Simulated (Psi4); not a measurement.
# LiBr (SMILES [Li][Br]): HF/aug-cc-pVTZ

What is the energy change on altering one bond length of LiBr at HF/aug-cc-pVTZ? Input form: a Python script.

Program for the calculation: Psi4 1.11.

1 further run of the same task is left out (set aside as unsound or not needed).

**What is known from experiment.**

**Q: How long is the bond?**
A: The equilibrium Li–Br distance in the gas-phase molecule is $2.17$ Å, a compiled value [4]. The rotational constant of the $X\,^1\Sigma^+$ ground state, compiled from molecular spectroscopy, is $B_e = 0.5554\ \mathrm{cm^{-1}}$ [6]. The two agree if the lithium is $^7\mathrm{Li}$; with $^6\mathrm{Li}$ the constant would be about 15% larger at the same distance.

**Q: What is the vibrational frequency?**
A: The compiled harmonic constant of the ground state is $\omega_e = 563.2\ \mathrm{cm^{-1}}$ [6]. Another reference work gives $563\ \mathrm{cm^{-1}}$ as the fundamental [1]. That label is doubtful, because anharmonicity puts the fundamental several $\mathrm{cm^{-1}}$ below $\omega_e$. A calculated harmonic frequency is best set beside the first value.

**Q: How strong is the bond?**
A: Reference works give a dissociation energy $D_e$ of $423\ \mathrm{kJ/mol}$, to neutral atoms rather than ions [1], a diatomic bond strength of $418\ \mathrm{kJ/mol}$ [2], and an experimental bond energy of $101\ \mathrm{kcal/mol}$ [3]. In common units these span about $5\ \mathrm{kJ/mol}$, so they suit a general comparison better than a fine test.

**Q: How large is the dipole moment?**
A: Compiled gas-phase values are $7.23$ D [4], $7.27$ D [5] and $24.26 \times 10^{-30}\ \mathrm{C\,m}$ [1]. The last equals the second after conversion, and the whole spread is below 1%.

**Q: What is known of the field gradient at bromine?**
A: The $^{79}\mathrm{Br}$ quadrupole coupling has a magnitude of $37.2\ \mathrm{MHz}$ in a compilation from 1955 [7]. This is an old value, and it does not fix the sign of the gradient.

Sources

[1] a printed reference work, on ionic bonding in gas-phase alkali halide molecules
[2] a printed reference work, on melting points, boiling points and bond dissociation energies
[3] a printed reference work, on polar covalence and bond energies of gaseous halides
[4] a printed reference work, on thermodynamic properties and molecular dipole moments tables
[5] a printed reference work, on bond lengths and dipole moments of small molecules
[6] a printed reference work, on spectroscopic constants of diatomic molecules
[7] a printed reference work, on nuclear quadrupole coupling in diatomic halides

This is context; the session makes no direct comparison.

## Step 1: The system as given

The species is LiBr (2 atoms), meant as a singlet with charge 0. SMILES: `[Li][Br]`. The shape is that of a PBE0-D4/def2-TZVP optimisation.

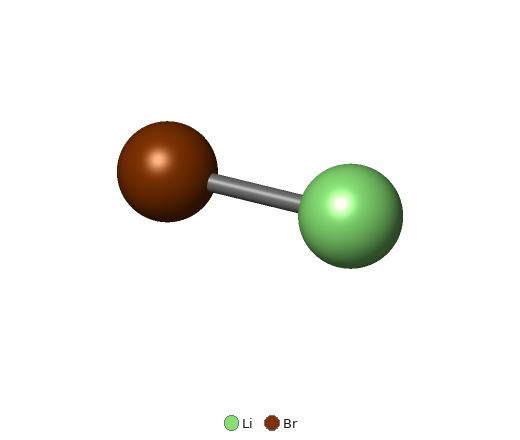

Viewed from a chosen angle; lithium green, bromine brown.

## Step 2: A single-point energy at HF/aug-cc-pVTZ

job.py

```python
import psi4

psi4.set_memory('1600 MB')
psi4.set_num_threads(1)
psi4.set_output_file('output.dat', False)

mol = psi4.geometry("""
0 1
Li
Br 1 2.171585
units angstrom
symmetry c1
""")

options = {'puream': True, 'e_convergence': 1e-09, 'd_convergence': 1e-08, 'scf_type': 'pk'}
psi4.set_options(options)

e, wfn = psi4.energy("hf/aug-cc-pVTZ", molecule=mol, return_wfn=True)
psi4.oeprop(wfn, "QUADRUPOLE", "LOWDIN_CHARGES", "DIPOLE")
print('E =', round(e, 9))
```

The run is started by

```sh
python job.py
```

output.dat:

```text
[...]
  Running in c1 symmetry.
[...]
  Nuclear repulsion =   25.586660029586692
[...]
  Multiplicity = 1
[...]
  Nalpha       = 19
  Nbeta        = 19
[...]
    Number of basis functions: 105
[...]
   @RHF iter   1: -2579.74256928459863   -1.89614e+00   9.99886e-03 DIIS/ADIIS
[...]
   @RHF iter   9: -2579.99947101660791   -6.68479e-11   8.97999e-09 DIIS
[...]
    Orbital Energies [Eh]
    ---------------------
    Doubly Occupied:
       1A   -489.932689     2A    -65.073281     3A    -58.427723
       4A    -58.427723     5A    -58.427716     6A     -9.746069
       7A     -7.353956     8A     -7.353270     9A     -7.353270
      10A     -3.095612    11A     -3.095265    12A     -3.095265
      13A     -3.094661    14A     -3.094661    15A     -2.490956
      16A     -0.910031    17A     -0.382194    18A     -0.353271
      19A     -0.353271
[...]
  @RHF Final Energy: -2579.99947101660791
   => Energetics <=
    Nuclear Repulsion Energy =             25.5866600295866924
    One-Electron Energy =               -3647.0505026514006204
    Two-Electron Energy =                1041.4643716052059972
    Total Energy =                      -2579.9994710166079130
[...]
 Multipole Moments:
 ------------------------------------------------------------------------------------
     Multipole            Electronic (a.u.)      Nuclear  (a.u.)        Total (a.u.)
 ------------------------------------------------------------------------------------
 L = 1.  Multiply by 2.5417464519 to convert [e a0] to [Debye]
 Dipole X            :         -0.0000000            0.0000000           -0.0000000
 Dipole Y            :         -0.0000000            0.0000000           -0.0000000
 Dipole Z            :         -3.3520527            0.4204783           -2.9315744
 Magnitude           :                                                    2.9315744
 L = 2.  Multiply by 1.3450342976 to convert [e a0^2] to [Debye ang]
 Quadrupole XX       :        -16.9607698            0.0000000          -16.9607698
 Quadrupole XY       :         -0.0000000            0.0000000           -0.0000000
[...]
```

The script printed:

```text
E = -2579.999471017
```

Wall time 13 s (1 thread of Intel Xeon 6975P-C (Granite Rapids), shared host); peak memory 1.3 GiB.

## Step 3: The distorted shape: energy and gradient at HF/aug-cc-pVTZ

brli.py

```python
import psi4

psi4.set_memory(1600000000)
psi4.set_num_threads(1)
psi4.core.set_output_file('psi4.out', False)

geom = psi4.geometry("""
0 1
Li
Br 1 3.2574
symmetry c1
""")

psi4.set_options({
    'puream': True,
    'e_convergence': 1e-09,
    'd_convergence': 1e-08,
    'scf_type': 'pk',
})

e_tot, wfn = psi4.gradient('hf/aug-cc-pVTZ', return_wfn=True)
psi4.oeprop(wfn, 'QUADRUPOLE', 'LOWDIN_CHARGES', 'MAYER_INDICES')
print('gradient / Eh bohr^-1')
print(e_tot.np.round(6))
print(f'energy = {wfn.energy():.10f} Eh')
```

The run is started by

```sh
python brli.py
```

psi4.out:

```text
[...]
  Running in c1 symmetry.
[...]
  Nuclear repulsion =   17.057655529056920
[...]
  Multiplicity = 1
[...]
  Nalpha       = 19
  Nbeta        = 19
[...]
    Number of basis functions: 105
[...]
   @RHF iter   1: -2579.67372381367932   -1.90097e+00   9.93096e-03 ADIIS/DIIS
[...]
   @RHF iter  10: -2579.94711601329118   -9.73159e-11   6.00210e-09 DIIS
[...]
    Orbital Energies [Eh]
    ---------------------
    Doubly Occupied:
       1A   -489.894280     2A    -65.033986     3A    -58.388687
       4A    -58.388337     5A    -58.388337     6A     -9.706006
       7A     -7.314284     8A     -7.312687     9A     -7.312687
      10A     -3.056354    11A     -3.055647    12A     -3.055647
      13A     -3.053552    14A     -3.053552    15A     -2.588832
      16A     -0.855951    17A     -0.314360    18A     -0.306062
      19A     -0.306062
[...]
  @RHF Final Energy: -2579.94711601329118
   => Energetics <=
    Nuclear Repulsion Energy =             17.0576555290569196
    One-Electron Energy =               -3631.2389273924204645
    Two-Electron Energy =                1034.2341558500725114
    Total Energy =                      -2579.9471160132911791
[...]
  -Total Gradient:
     Atom            X                  Y                   Z
    ------   -----------------  -----------------  -----------------
       1       -0.000000000000    -0.000000000000    -0.029575483916
       2        0.000000000000     0.000000000000     0.029575483920
[...]
 Multipole Moments:
 ------------------------------------------------------------------------------------
     Multipole            Electronic (a.u.)      Nuclear  (a.u.)        Total (a.u.)
 ------------------------------------------------------------------------------------
 L = 1.  Multiply by 2.5417464519 to convert [e a0] to [Debye]
 Dipole X            :         -0.0000000            0.0000000           -0.0000000
 Dipole Y            :         -0.0000000            0.0000000           -0.0000000
 Dipole Z            :         -5.6281155            0.6307218           -4.9973937
 Magnitude           :                                                    4.9973937
 L = 2.  Multiply by 1.3450342976 to convert [e a0^2] to [Debye ang]
 Quadrupole XX       :        -17.5893117            0.0000000          -17.5893117
 Quadrupole XY       :          0.0000000            0.0000000            0.0000000
[...]
```

On the terminal:

```text
gradient / Eh bohr^-1
[[-0.       -0.       -0.029575]
 [ 0.        0.        0.029575]]
energy = -2579.9471160133 Eh
```

It took 55 s on 1 thread of Intel Xeon 6975P-C (Granite Rapids), shared host; peak memory 1.2 GiB.

## Step 4: Results

Level: HF/aug-cc-pVTZ.

| quantity | value |
| --- | --- |
| first shape: total energy | -2579.99947 Eh |
| first shape: dipole moment | 7.45 D |
| first shape: HOMO energy | -9.61 eV |
| first shape: LUMO energy | -0.45 eV |
| first shape: HOMO–LUMO gap | 9.16 eV |
| distorted shape: total energy | -2579.94712 Eh |
| distorted shape: dipole moment | 12.70 D |
| distorted shape: HOMO energy | -8.33 eV |
| distorted shape: LUMO energy | -1.29 eV |
| distorted shape: HOMO–LUMO gap | 7.04 eV |
| distorted shape: largest force on an atom | 1.521 eV/Å |
| energy change with the Li1–Br2 bond stretched from 2.172 to 3.257 Å | 1.425 eV |

**Reading.** With the Li1–Br2 bond stretched from 2.172 to 3.257 Å the energy rises by 1.42 eV (33 kcal/mol). The first shape isn't relaxed at this level, so the change isn't measured from a minimum.
